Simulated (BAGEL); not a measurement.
# SiCl4 (SMILES Cl[Si](Cl)(Cl)Cl) at HF/STO-3G (density fitting with qzvpp-jkfit)

What is the energy change on altering one bond length of SiCl4 at HF/STO-3G (density fitting with qzvpp-jkfit)? 

The results are computed with BAGEL 1.2.2.

4 further runs of the same task are left out: 3 that didn't finish, 1 set aside as unsound or not needed.

**Experimental background.**

Silicon tetrachloride is a tetrahedral molecule, described here mainly in the gas phase by values compiled in reference works, which serve for orientation rather than as fine tests. The Si–Cl bond length is 202.0 pm [5].

Photoelectron spectroscopy of the valence shell gives an adiabatic ionisation energy of 11.79 ± 0.01 eV for the 1t₁ orbital [1]. The vertical value for the same orbital is 12.12 ± 0.02 eV [1], which is 0.33 eV higher, so the two should not be interchanged in a comparison. Further vertical energies include 13.03 ± 0.03 eV for 3t₂, 15.27 ± 0.01 eV for 2t₂ and 18.10 ± 0.02 eV for 2a₁ [1].

In the core region, the Si 2p binding energy of the gas is 110.3 eV, also from photoelectron spectroscopy [7]. Spin–orbit coupling, absent from a scalar-relativistic calculation, places 2p₃/₂ roughly 0.2 eV below the weighted mean of the Si 2p level and 2p₁/₂ roughly 0.4 eV above it.

The compiled vibrational frequencies, which probably come from Raman spectra of the liquid, are 150 cm⁻¹ for the doubly degenerate bend, 221 cm⁻¹ for the triply degenerate bend and 424 cm⁻¹ for the symmetric stretch [8]. For the triply degenerate stretch the same compilation gives 608 cm⁻¹ [8], an older value that is low beside the usual gas-phase one near 620 cm⁻¹.

The enthalpy of formation of the gas from the elements is tabulated as −657.0 kJ/mol [2] and as −662.75 kJ/mol [3], a difference of 5.75 kJ/mol. An older compiled value at 298.15 K, −150 ± 1 kcal/mol [4], is about 30 to 35 kJ/mol less negative than these, well outside its stated uncertainty, and is doubtful.

The tabulated mean Si–Cl bond energy is 381 kJ/mol [6], which is low beside the mean of roughly 400 kJ/mol that follows from the first two formation enthalpies above. It is also well below the energy needed to remove the first chlorine atom from SiCl₄ and is not to be compared with a calculated first dissociation energy.

Sources

[1] a printed reference work, on photoelectron ionization energies of small inorganic molecules
[2] a printed reference work, on standard thermodynamic data of inorganic and organic substances
[3] a printed reference work, on thermochemical and exergy tables of inorganic chemicals
[4] a printed reference work, on thermodynamic tables of gaseous halides and elements
[5] a printed reference work, on bond lengths and angles of period 3 molecules
[6] a printed reference work, on properties and production of silicon halides
[7] a printed reference work, on core-level binding energies from photoelectron spectroscopy
[8] a printed reference work, on molecular constants of gaseous chlorine compounds

The runs below aren't set against these values.

## (1) Starting point

The species is SiCl4 (5 atoms), meant as a singlet with charge 0. SMILES: `Cl[Si](Cl)(Cl)Cl`. The shape is that of a GFN2-xTB optimisation.

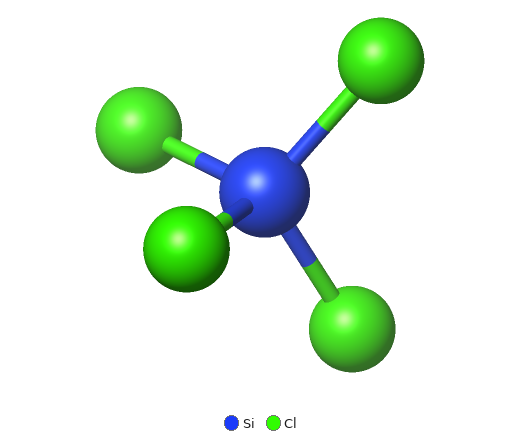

The structure, seen from a chosen angle (silicon blue, chlorine green).

## (2) A single-point energy at HF/STO-3G (density fitting with qzvpp-jkfit)

job.json

```json
{ "bagel": [

{
  "title": "molecule",
  "basis": "sto-3g",
  "df_basis": "qzvpp-jkfit",
  "angstrom": true,
  "geometry": [
    { "atom": "Si", "xyz": [    0.001880,   -0.001400,   -0.000450 ] },
    { "atom": "Cl", "xyz": [    0.008380,   -0.016650,    2.013610 ] },
    { "atom": "Cl", "xyz": [    1.896760,    0.011570,   -0.682240 ] },
    { "atom": "Cl", "xyz": [   -0.956420,    1.646440,   -0.650650 ] },
    { "atom": "Cl", "xyz": [   -0.950600,   -1.639970,   -0.680260 ] }
  ]
},
{
  "title": "hf"
},
{
  "title": "print",
  "file": "orbitals.molden",
  "orbitals": true
}

]}
```

Command:

```sh
BAGEL_NUM_THREADS=1 BAGEL job.json > job.out
```

The program printed:

```text
* using 1 threads per process

  ===============================================================
  ===============================================================

  *** Geometry ***

  { "atom" : "Si", "xyz" : [      0.003553,     -0.002646,     -0.000850 ] },
  { "atom" : "Cl", "xyz" : [      0.015836,     -0.031464,      3.805171 ] },
  { "atom" : "Cl", "xyz" : [      3.584357,      0.021864,     -1.289247 ] },
  { "atom" : "Cl", "xyz" : [     -1.807372,      3.111321,     -1.229550 ] },
  { "atom" : "Cl", "xyz" : [     -1.796374,     -3.099094,     -1.285505 ] },

  Number of auxiliary basis functions:      640

  Since a DF basis is specified, we compute 2- and 3-index integrals:
    o Being stored without compression. Storage requirement is 0.010 GB

  Number of basis functions:       45
  Number of electrons      :       82

    * METHOD: MOLECULE                             0.28

  *** RHF ***

  === Nuclear Repulsion ===
   529.1678267259

      * DIIS with orbital gradients will be used.

  === RHF iteration (sto-3g) ===
      0      -2103.96115989          0.01205716           0.09
      1      -2104.11345212          0.00295398           0.09
      2      -2104.12114040          0.00026235           0.09
      3      -2104.12129769          0.00004136           0.09
      4      -2104.12130157          0.00000289           0.09
      5      -2104.12130158          0.00000044           0.09
      6      -2104.12130158          0.00000003           0.09
      7      -2104.12130158          0.00000000           0.09
    * SCF iteration converged.

    * Permanent dipole moment:
           (   -0.008415,     0.006352,     0.002089) a.u.

    * METHOD: HF                                   0.85

    * METHOD: PRINT                                0.00

  ===============================================================
```

It took 1.3 s on 1 thread of Arm Neoverse V2, shared host; peak memory 0.1 GiB.

## (3) The distorted shape at the same level

input.json

```json
{ "bagel": [

{
  "title": "molecule",
  "basis": "sto-3g",
  "df_basis": "qzvpp-jkfit",
  "angstrom": "true",
  "geometry": [
    { "atom": "Si", "xyz": [      -0.001370,       0.006225,      -1.007488 ] },
    { "atom": "Cl", "xyz": [       0.008380,      -0.016650,       2.013610 ] },
    { "atom": "Cl", "xyz": [       1.893510,       0.019195,      -1.689278 ] },
    { "atom": "Cl", "xyz": [      -0.959670,       1.654065,      -1.657688 ] },
    { "atom": "Cl", "xyz": [      -0.953850,      -1.632345,      -1.687298 ] }
  ]
},

{ "title": "hf" },

{ "title": "print", "file": "orbitals.molden", "orbitals": "true" }

]}
```

Command:

```sh
BAGEL_NUM_THREADS=1 BAGEL input.json > input.out
```

The program printed:

```text
* using 1 threads per process

  ===============================================================
  ===============================================================

  *** Geometry ***

  { "atom" : "Si", "xyz" : [     -0.002589,      0.011764,     -1.903876 ] },
  { "atom" : "Cl", "xyz" : [      0.015836,     -0.031464,      3.805171 ] },
  { "atom" : "Cl", "xyz" : [      3.578215,      0.036273,     -3.192273 ] },
  { "atom" : "Cl", "xyz" : [     -1.813513,      3.125730,     -3.132576 ] },
  { "atom" : "Cl", "xyz" : [     -1.802515,     -3.084685,     -3.188531 ] },

  Number of auxiliary basis functions:      640

  Since a DF basis is specified, we compute 2- and 3-index integrals:
    o Being stored without compression. Storage requirement is 0.010 GB

  Number of basis functions:       45
  Number of electrons      :       82

    * METHOD: MOLECULE                             0.29

  *** RHF ***

  === Nuclear Repulsion ===
   479.3172814964

      * DIIS with orbital gradients will be used.

  === RHF iteration (sto-3g) ===
      0      -2103.71832720          0.01348103           0.09
      1      -2103.90831672          0.00821969           0.09
      2      -2103.97396506          0.00056689           0.09
      3      -2103.97446039          0.00012165           0.09
      4      -2103.97448111          0.00001661           0.09
      5      -2103.97448166          0.00000359           0.09
      6      -2103.97448168          0.00000056           0.09
      7      -2103.97448168          0.00000012           0.09
      8      -2103.97448168          0.00000004           0.09
      9      -2103.97448168          0.00000002           0.09
     10      -2103.97448168          0.00000001           0.09
     11      -2103.97448168          0.00000000           0.09
    * SCF iteration converged.

    * Permanent dipole moment:
           (   -0.002894,    -0.003125,     1.090233) a.u.

    * METHOD: HF                                   1.19

    * METHOD: PRINT                                0.00

  ===============================================================
```

Wall time 1.6 s (1 thread of Arm Neoverse V2, shared host); peak memory 0.1 GiB.

## (4) Results

Level: HF/STO-3G (density fitting with qzvpp-jkfit).

| quantity | value |
| --- | --- |
| first shape: total energy | -2104.12130 Eh |
| first shape: dipole moment | 0.03 D |
| first shape: HOMO energy | -12.11 eV |
| first shape: LUMO energy | 5.21 eV |
| first shape: HOMO–LUMO gap | 17.32 eV |
| distorted shape: total energy | -2103.97448 Eh |
| distorted shape: dipole moment | 2.77 D |
| distorted shape: HOMO energy | -8.91 eV |
| distorted shape: LUMO energy | -0.30 eV |
| distorted shape: HOMO–LUMO gap | 8.61 eV |
| energy change with the Si1–Cl2 bond stretched from 2.014 to 3.021 Å | 3.995 eV |

With the Si1–Cl2 bond stretched from 2.014 to 3.021 Å the energy rises by 4.00 eV (92 kcal/mol). The first shape isn't relaxed at this level, so the change isn't measured from a minimum. A restricted reference can't describe the breaking bond well at this length. The minimal basis adds a large error of its own.
